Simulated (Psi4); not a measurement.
# PH (SMILES [PH]) at UHF/STO-3G

What is the energy change on altering one bond length of PH at UHF/STO-3G? 

Program for the calculation: Psi4 1.11.

1 further run of the same task is left out (set aside as unsound or not needed).

**Experimental background.**

The values here are for the free PH radical in the gas phase and its deuterated form PD, all taken from reference works. For the X ³Σ⁻ ground state, an equilibrium P–H bond length of 1.422 Å is tabulated [2]. Rotational analysis of the emission bands of ³¹P²H gives r₀ = 1.429 Å in the same state and 1.461 Å in the excited A ³Π state [3], so the bond lengthens by 0.032 Å on excitation. The r₀ values are effective lengths for the lowest vibrational level and include zero-point motion, which makes them longer than the equilibrium length by roughly 0.01 Å.

The rotational constants B₀, from the electronic emission spectrum, are 8.412 cm⁻¹ (X ³Σ⁻) and 8.025 cm⁻¹ (A ³Π) for ³¹P¹H, and 4.363 and 4.175 cm⁻¹ for the same two states of ³¹P²H [3]. Deuteration nearly halves B₀ because it almost doubles the reduced mass, while the drop from X to A in both isotopologues reflects the longer bond of the excited state. These constants also refer to the lowest vibrational level, and so lie slightly below the equilibrium constants.

The harmonic frequency ωₑ of the ground state is tabulated as 2380 cm⁻¹ [2], but this is an old value, and later measurements give about 2365 cm⁻¹. The electron affinity of the neutral radical is 1.03 eV [1].

Sources

[1] a printed reference work, on molecular dipole moments, polarizabilities and electron affinities
[2] a printed reference work, on ab initio calculations of small molecule properties
[3] a printed reference work, on spectroscopic constants of diatomic molecules

The runs below aren't set against these values.

## Step 1: Starting point

PH: 2 atoms, total charge 0, spin state triplet. As SMILES, `[PH]`. The coordinates come from a PBE0-D4/def2-TZVP relaxation.

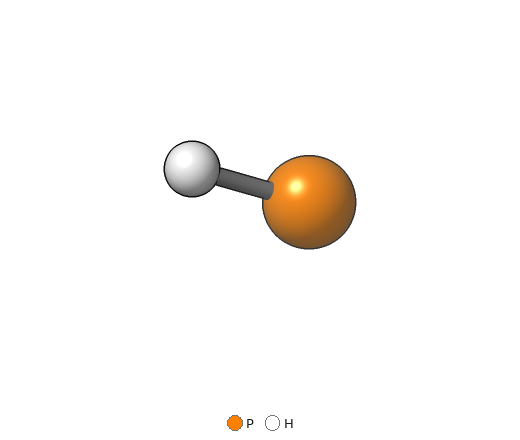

Viewed from a chosen angle; phosphorus orange, hydrogen white.

## Step 2: Energy and gradient at UHF/STO-3G

calc.dat

```
memory 2.2 GB

molecule {
  0 3
  P      0.000000     0.000000    -0.014610
  H      0.000000     0.000000     1.413680
  symmetry c1
}

set {
  basis STO-3G
  reference uhf
  puream true
  e_convergence 1e-09
  d_convergence 1e-08
  scf_type pk
  maxiter 100
}

E, wfn = gradient('hf', return_wfn=True)
print_variables()
```

Started as:

```
$ psi4 -n 1 calc.dat calc.out
```

calc.out:

```text
[...]
  Running in c1 symmetry.
[...]
  Nuclear repulsion =    5.557455530774563
[...]
  Multiplicity = 3
[...]
  Nalpha       = 9
  Nbeta        = 7
[...]
    Number of basis functions: 10
[...]
   @UHF iter   1:  -337.43380031963090   -9.03049e-01   7.46331e-03 ADIIS/DIIS
[...]
   @UHF iter   8:  -337.44095430680875   -1.47793e-12   9.36249e-09 DIIS
[...]
   @S^2 Observed:                2.011503439E+00
[...]
    Orbital Energies [Eh]
    ---------------------
    Alpha Occupied:
       1A    -78.814690     2A     -7.160556     3A     -4.996700
       4A     -4.996700     5A     -4.973878     6A     -0.760312
       7A     -0.357807     8A     -0.263647     9A     -0.263647
    Alpha Virtual:
      10A      0.522884
    Beta Occupied:
       1A    -78.795927     2A     -7.131932     3A     -4.959287
       4A     -4.937265     5A     -4.937265     6A     -0.590949
[...]
  @UHF Final Energy:  -337.44095430680875
   => Energetics <=
    Nuclear Repulsion Energy =              5.5574555307745630
    One-Electron Energy =                -481.7589191061986753
    Two-Electron Energy =                 138.7605092686153512
    Total Energy =                       -337.4409543068087487
  UHF NO Occupations:
  HONO-2 :    7  A 1.9942316
  HONO-1 :    8  A 1.0000000
[...]
 Multipole Moments:
 ------------------------------------------------------------------------------------
     Multipole            Electronic (a.u.)      Nuclear  (a.u.)        Total (a.u.)
 ------------------------------------------------------------------------------------
 L = 1.  Multiply by 2.5417464519 to convert [e a0] to [Debye]
 Dipole X            :          0.0000000            0.0000000            0.0000000
 Dipole Y            :          0.0000000            0.0000000            0.0000000
 Dipole Z            :         -1.2355887            1.3381952            0.1026066
 Magnitude           :                                                    0.1026066
[...]
  -Total Gradient:
     Atom            X                  Y                   Z
    ------   -----------------  -----------------  -----------------
       1       -0.000000000000    -0.000000000000    -0.017415182902
       2        0.000000000000     0.000000000000     0.017415182903
[...]
```

Run time: 5.1 s. Hardware: 1 thread of Intel Xeon at 2.50GHz (Skylake/Cascade Lake), shared host; peak memory 0.18 GiB.

## Step 3: The distorted shape

hp.xyz

```xyz
2
HP
P      0.000000     0.000000    -0.228820
H      0.000000     0.000000     1.413680
```

calc.py

```python
import psi4

psi4.set_memory('2200 MB')
psi4.set_num_threads(1)
psi4.core.set_output_file('psi4.out', False)

with open('hp.xyz') as f:
    atoms = ''.join(f.readlines()[2:])
m = psi4.geometry('0 3\n' + atoms + 'symmetry c1')

options = {'basis': 'STO-3G', 'reference': 'uhf', 'puream': True, 'e_convergence': 1e-09, 'd_convergence': 1e-08, 'scf_type': 'pk', 'maxiter': 100}
psi4.set_options(options)

e, wfn = psi4.gradient('scf', return_wfn=True)
psi4.oeprop(wfn, 'WIBERG_LOWDIN_INDICES', 'LOWDIN_CHARGES', 'DIPOLE')
print('gradient / Eh bohr^-1')
print(e.np.round(6))
print(f'energy = {wfn.energy():.10f} Eh')
```

Started as:

```
$ python calc.py
```

psi4.out:

```text
[...]
  Running in c1 symmetry.
[...]
  Nuclear repulsion =    4.832668590593607
[...]
  Multiplicity = 3
[...]
  Nalpha       = 9
  Nbeta        = 7
[...]
    Number of basis functions: 10
[...]
   @UHF iter   1:  -337.41051936500287   -9.76416e-01   5.68388e-03 ADIIS/DIIS
[...]
   @UHF iter  10:  -337.41701870582926   -5.11591e-13   8.13880e-10 DIIS
[...]
   @S^2 Observed:                2.044859773E+00
[...]
    Orbital Energies [Eh]
    ---------------------
    Alpha Occupied:
       1A    -78.821500     2A     -7.166833     3A     -5.002586
       4A     -5.002586     5A     -4.982373     6A     -0.739994
       7A     -0.320500     8A     -0.266733     9A     -0.266733
    Alpha Virtual:
      10A      0.416375
    Beta Occupied:
       1A    -78.801892     2A     -7.137133     3A     -4.961172
       4A     -4.942750     5A     -4.942750     6A     -0.547456
[...]
  @UHF Final Energy:  -337.41701870582926
   => Energetics <=
    Nuclear Repulsion Energy =              4.8326685905936069
    One-Electron Energy =                -480.3039157538911468
    Two-Electron Energy =                 138.0542284574682697
    Total Energy =                       -337.4170187058292640
  UHF NO Occupations:
  HONO-2 :    7  A 1.9773128
  HONO-1 :    8  A 1.0000000
[...]
  -Total Gradient:
     Atom            X                  Y                   Z
    ------   -----------------  -----------------  -----------------
       1        0.000000000000    -0.000000000000    -0.087370358445
       2       -0.000000000000     0.000000000000     0.087370358445
[...]
 Multipole Moments:
 ------------------------------------------------------------------------------------
     Multipole            Electronic (a.u.)      Nuclear  (a.u.)        Total (a.u.)
 ------------------------------------------------------------------------------------
 L = 1.  Multiply by 2.5417464519 to convert [e a0] to [Debye]
 Dipole X            :         -0.0000000            0.0000000           -0.0000000
 Dipole Y            :          0.0000000            0.0000000            0.0000000
 Dipole Z            :         -1.5832678            1.5388931           -0.0443747
 Magnitude           :                                                    0.0443747
[...]
```

On the terminal:

```text
gradient / Eh bohr^-1
[[ 0.      -0.      -0.08737]
 [-0.       0.       0.08737]]
energy = -337.4170187058 Eh
```

Run time: 5.4 s. Hardware: 1 thread of Intel Xeon at 2.50GHz (Skylake/Cascade Lake), shared host; peak memory 0.18 GiB.

## Step 4: Results

At UHF/STO-3G:

| quantity | value |
| --- | --- |
| first shape: total energy | -337.44095 Eh |
| first shape: dipole moment | 0.26 D |
| first shape: HOMO energy (highest over α and β) | -7.17 eV |
| first shape: LUMO energy (lowest over α and β) | 7.93 eV |
| first shape: ⟨S²⟩ | 2.012 |
| first shape: largest force on an atom | 0.896 eV/Å |
| distorted shape: total energy | -337.41702 Eh |
| distorted shape: dipole moment | 0.11 D |
| distorted shape: HOMO energy (highest over α and β) | -7.26 eV |
| distorted shape: LUMO energy (lowest over α and β) | 7.91 eV |
| distorted shape: ⟨S²⟩ | 2.045 |
| distorted shape: largest force on an atom | 4.493 eV/Å |
| energy change with the P1–H2 bond stretched from 1.428 to 1.643 Å | 0.651 eV |

What this shows: With the P1–H2 bond stretched from 1.428 to 1.643 Å the energy rises by 0.65 eV (15.0 kcal/mol). The first shape isn't relaxed at this level, so the change isn't measured from a minimum. The minimal basis adds a large error of its own. The largest force (first shape) is 0.90 eV/Å: the shape isn't a stationary point for this species at this level.
